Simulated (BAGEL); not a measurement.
# RI-MP2/def2-TZVPP (density fitting with qzvpp-jkfit) run of GeF2 (SMILES [F][Ge][F])

Aim: the energy change on altering one bond length of GeF2 at RI-MP2/def2-TZVPP (density fitting with qzvpp-jkfit), from 2 runs. 

Program for the calculation: BAGEL 1.2.2.

13 further runs of the same task are left out: 4 that didn't finish, 9 set aside as unsound or not needed.

**Experimental background.**

Gas-phase and matrix data for the germanium difluoride molecule, GeF₂

All values here are compiled in reference works and describe the single GeF₂ molecule, not the solid difluoride. The structure is the best established part. Microwave spectroscopy of the gas gives an equilibrium Ge–F bond length of 1.7321 Å [3] and an equilibrium F–Ge–F angle of 97.17° [3] or 97.15° [4]. Being equilibrium parameters, they can be set directly beside a computed energy minimum. The electric dipole moment of the gas-phase molecule is 2.61 D [2].

The electronic origin T₀₀ of the lowest-lying ³B₁ state, measured from the ¹A₁ ground state by electronic spectroscopy of the gas, is 30582.7 cm⁻¹ [5]. It connects the vibrational ground levels of the two states and is neither a vertical excitation energy nor a difference between potential minima.

For the molecule held in a matrix, two sets of stretching wavenumbers are compiled. One places the symmetric stretch ν₁ at 692 cm⁻¹ and the antisymmetric stretch ν₃ at 663 cm⁻¹ [6]; the other has 685 and 655 cm⁻¹ [7]. The sets differ by 7 to 8 cm⁻¹, but in both the symmetric stretch is the higher of the two. The bend ν₂ is given as 263 cm⁻¹ [7], a value that may come from gas-phase work rather than from a matrix. Anharmonicity lowers the observed stretching fundamentals by roughly 1% relative to computed harmonic wavenumbers.

The enthalpy of formation of the gas from the elements at 298 K is −574 ± 20 kJ/mol [1]. An uncertainty of that size, about 0.2 eV per molecule, allows only a coarse check on computed energies.

Sources

[1] a printed reference work, on enthalpies of formation of free radicals
[2] a printed reference work, on electric dipole moments of small molecules
[3] a printed reference work, on gas-phase molecular structures, bond lengths and angles
[4] a printed reference work, on gas-phase structures of small inorganic molecules
[5] a printed reference work, on spectroscopy of triatomic heavy carbene analogs
[6] a printed reference work, on vibrational frequencies of triatomic metal halide molecules
[7] a printed reference work, on vibrational frequencies of triatomic metal halides

The runs below aren't set against these values.

### Step 1. The molecule

GeF2 has 3 atoms, charge 0, and is taken as a singlet. SMILES: `[F][Ge][F]`. The shape is that of a PBE0-D4/def2-TZVP optimisation.

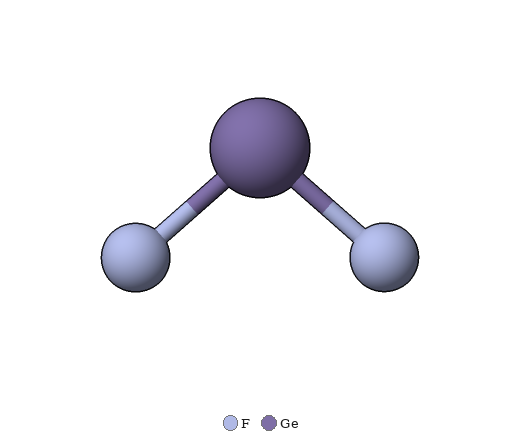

The structure, seen from a chosen angle (fluorine light blue, germanium purple).

### Step 2. A single-point energy at RI-MP2/def2-TZVPP (density fitting with qzvpp-jkfit)

The input, input.json:

```json
{ "bagel" : [

{
  "title" : "molecule",
  "basis" : "tzvpp",
  "df_basis" : "qzvpp-jkfit",
  "angstrom" : "true",
  "geometry" : [
    { "atom" : "F", "xyz" : [   -0.675900,   -1.101800,   -0.497500 ] },
    { "atom" : "Ge", "xyz" : [    0.637500,   -0.295200,    0.320200 ] },
    { "atom" : "F", "xyz" : [    0.027600,    1.332100,    0.164100 ] }
  ]
},
{ "title" : "hf" },
{ "title" : "mp2", "ncore" : 11 }

]}
```

On the command line:

```sh
BAGEL_NUM_THREADS=1 BAGEL input.json > input.out
```

Output:

```text
* using 1 threads per process

  ===============================================================
  ===============================================================

  *** Geometry ***

  { "atom" : "F", "xyz" : [     -1.277266,     -2.082100,     -0.940139 ] },
  { "atom" : "Ge", "xyz" : [      1.204700,     -0.557847,      0.605090 ] },
  { "atom" : "F", "xyz" : [      0.052156,      2.517304,      0.310104 ] },

  Number of auxiliary basis functions:      420

  Since a DF basis is specified, we compute 2- and 3-index integrals:
    o Being stored without compression. Storage requirement is 0.041 GB

  Number of basis functions:      110
  Number of electrons      :       50

    * METHOD: MOLECULE                             0.14

  *** RHF ***

  === Nuclear Repulsion ===
   191.0627176034

      * DIIS with orbital gradients will be used.

  === RHF iteration (tzvpp) ===
      0      -2274.08794121          0.02609324           0.05
      1      -2274.22276411          0.02162166           0.05
      2      -2274.41355244          0.00103393           0.05
      3      -2274.41509379          0.00043591           0.05
      4      -2274.41526781          0.00014820           0.05
      5      -2274.41529997          0.00003648           0.04
      6      -2274.41530214          0.00000713           0.05
      7      -2274.41530221          0.00000109           0.05
      8      -2274.41530221          0.00000026           0.05
      9      -2274.41530221          0.00000009           0.04
     10      -2274.41530221          0.00000004           0.05
     11      -2274.41530221          0.00000001           0.04
     12      -2274.41530221          0.00000000           0.04
    * SCF iteration converged.

    * Permanent dipole moment:
           (   -0.886541,     0.378402,    -0.448860) a.u.

    * METHOD: HF                                   0.73

  *** RHF ***

  === Nuclear Repulsion ===
   191.0627176034

      * DIIS with orbital gradients will be used.

  === RHF iteration (tzvpp) ===
      0      -2274.41530221          0.00000000           0.04
    * SCF iteration converged.

    * Permanent dipole moment:
           (   -0.886541,     0.378401,    -0.448860) a.u.

  === DF-MP2 calculation ===

    * freezing 11 orbitals
    * 3-index integral transformation done
    * assembly done

      MP2 correlation energy:   -0.7286412309      0.03

      MP2 total energy:       -2275.1439434431

    * METHOD: MP2                                  0.13

  ===============================================================
```

Run time: 1.2 s. Hardware: 1 thread of AMD EPYC 9R45 (Zen 5), shared host; peak memory 0.13 GiB.

### Step 3. The distorted shape

The input, input.json:

```json
{ "bagel": [

{
  "title": "molecule",
  "basis": "tzvpp",
  "df_basis": "qzvpp-jkfit",
  "angstrom": true,
  "geometry": [
    { "atom": "F", "xyz": [      -0.872912,      -1.222792,      -0.620157 ] },
    { "atom": "Ge", "xyz": [       0.637500,      -0.295200,       0.320200 ] },
    { "atom": "F", "xyz": [       0.027600,       1.332100,       0.164100 ] }
  ]
},

{
  "title": "hf"
},

{
  "title": "mp2",
  "ncore": 11
}

]}
```

On the command line:

```sh
BAGEL_NUM_THREADS=1 BAGEL input.json > input.out
```

Output:

```text
* using 1 threads per process

  ===============================================================
  ===============================================================

  *** Geometry ***

  { "atom" : "F", "xyz" : [     -1.649565,     -2.310742,     -1.171927 ] },
  { "atom" : "Ge", "xyz" : [      1.204700,     -0.557847,      0.605090 ] },
  { "atom" : "F", "xyz" : [      0.052156,      2.517304,      0.310104 ] },

  Number of auxiliary basis functions:      420

  Since a DF basis is specified, we compute 2- and 3-index integrals:
    o Being stored without compression. Storage requirement is 0.041 GB

  Number of basis functions:      110
  Number of electrons      :       50

    * METHOD: MOLECULE                             0.14

  *** RHF ***

  === Nuclear Repulsion ===
   178.4986496101

      * DIIS with orbital gradients will be used.

  === RHF iteration (tzvpp) ===
      0      -2274.01825746          0.02680358           0.05
      1      -2274.12196122          0.02467757           0.04
      2      -2274.38482766          0.00139913           0.04
      3      -2274.38680648          0.00081371           0.04
      4      -2274.38729278          0.00020050           0.04
      5      -2274.38736525          0.00007024           0.04
      6      -2274.38737238          0.00003642           0.04
      7      -2274.38737378          0.00000932           0.04
      8      -2274.38737386          0.00000528           0.04
      9      -2274.38737388          0.00000126           0.04
     10      -2274.38737388          0.00000062           0.04
     11      -2274.38737388          0.00000030           0.04
     12      -2274.38737388          0.00000011           0.04
     13      -2274.38737388          0.00000005           0.04
     14      -2274.38737388          0.00000002           0.04
     15      -2274.38737388          0.00000001           0.04
     16      -2274.38737388          0.00000000           0.04
    * SCF iteration converged.

    * Permanent dipole moment:
           (   -1.433870,     0.030288,    -0.790956) a.u.

    * METHOD: HF                                   0.87

  *** RHF ***

  === Nuclear Repulsion ===
   178.4986496101

      * DIIS with orbital gradients will be used.

  === RHF iteration (tzvpp) ===
      0      -2274.38737388          0.00000000           0.04
    * SCF iteration converged.

    * Permanent dipole moment:
           (   -1.433870,     0.030288,    -0.790956) a.u.

  === DF-MP2 calculation ===

    * freezing 11 orbitals
    * 3-index integral transformation done
    * assembly done

      MP2 correlation energy:   -0.7344341307      0.03

      MP2 total energy:       -2275.1218080101

    * METHOD: MP2                                  0.12

  ===============================================================
```

Wall time 1.3 s (1 thread of AMD EPYC 9R45 (Zen 5), shared host); peak memory 0.13 GiB.

### Step 4. What came out

Level: RI-MP2/def2-TZVPP (density fitting with qzvpp-jkfit), 11 core orbitals frozen.

```
                                                          quantity           value
                                         first shape: total energy  -2275.14394 Eh
         first shape: correlation energy (11 core orbitals frozen)      -728.6 mEh
                                     distorted shape: total energy  -2275.12181 Eh
     distorted shape: correlation energy (11 core orbitals frozen)      -734.4 mEh
energy change with the F1–Ge2 bond stretched from 1.745 to 2.007 Å        0.602 eV
```

In words: With the F1–Ge2 bond stretched from 1.745 to 2.007 Å the energy rises by 0.60 eV (13.9 kcal/mol). The first shape isn't relaxed at this level, so the change isn't measured from a minimum.
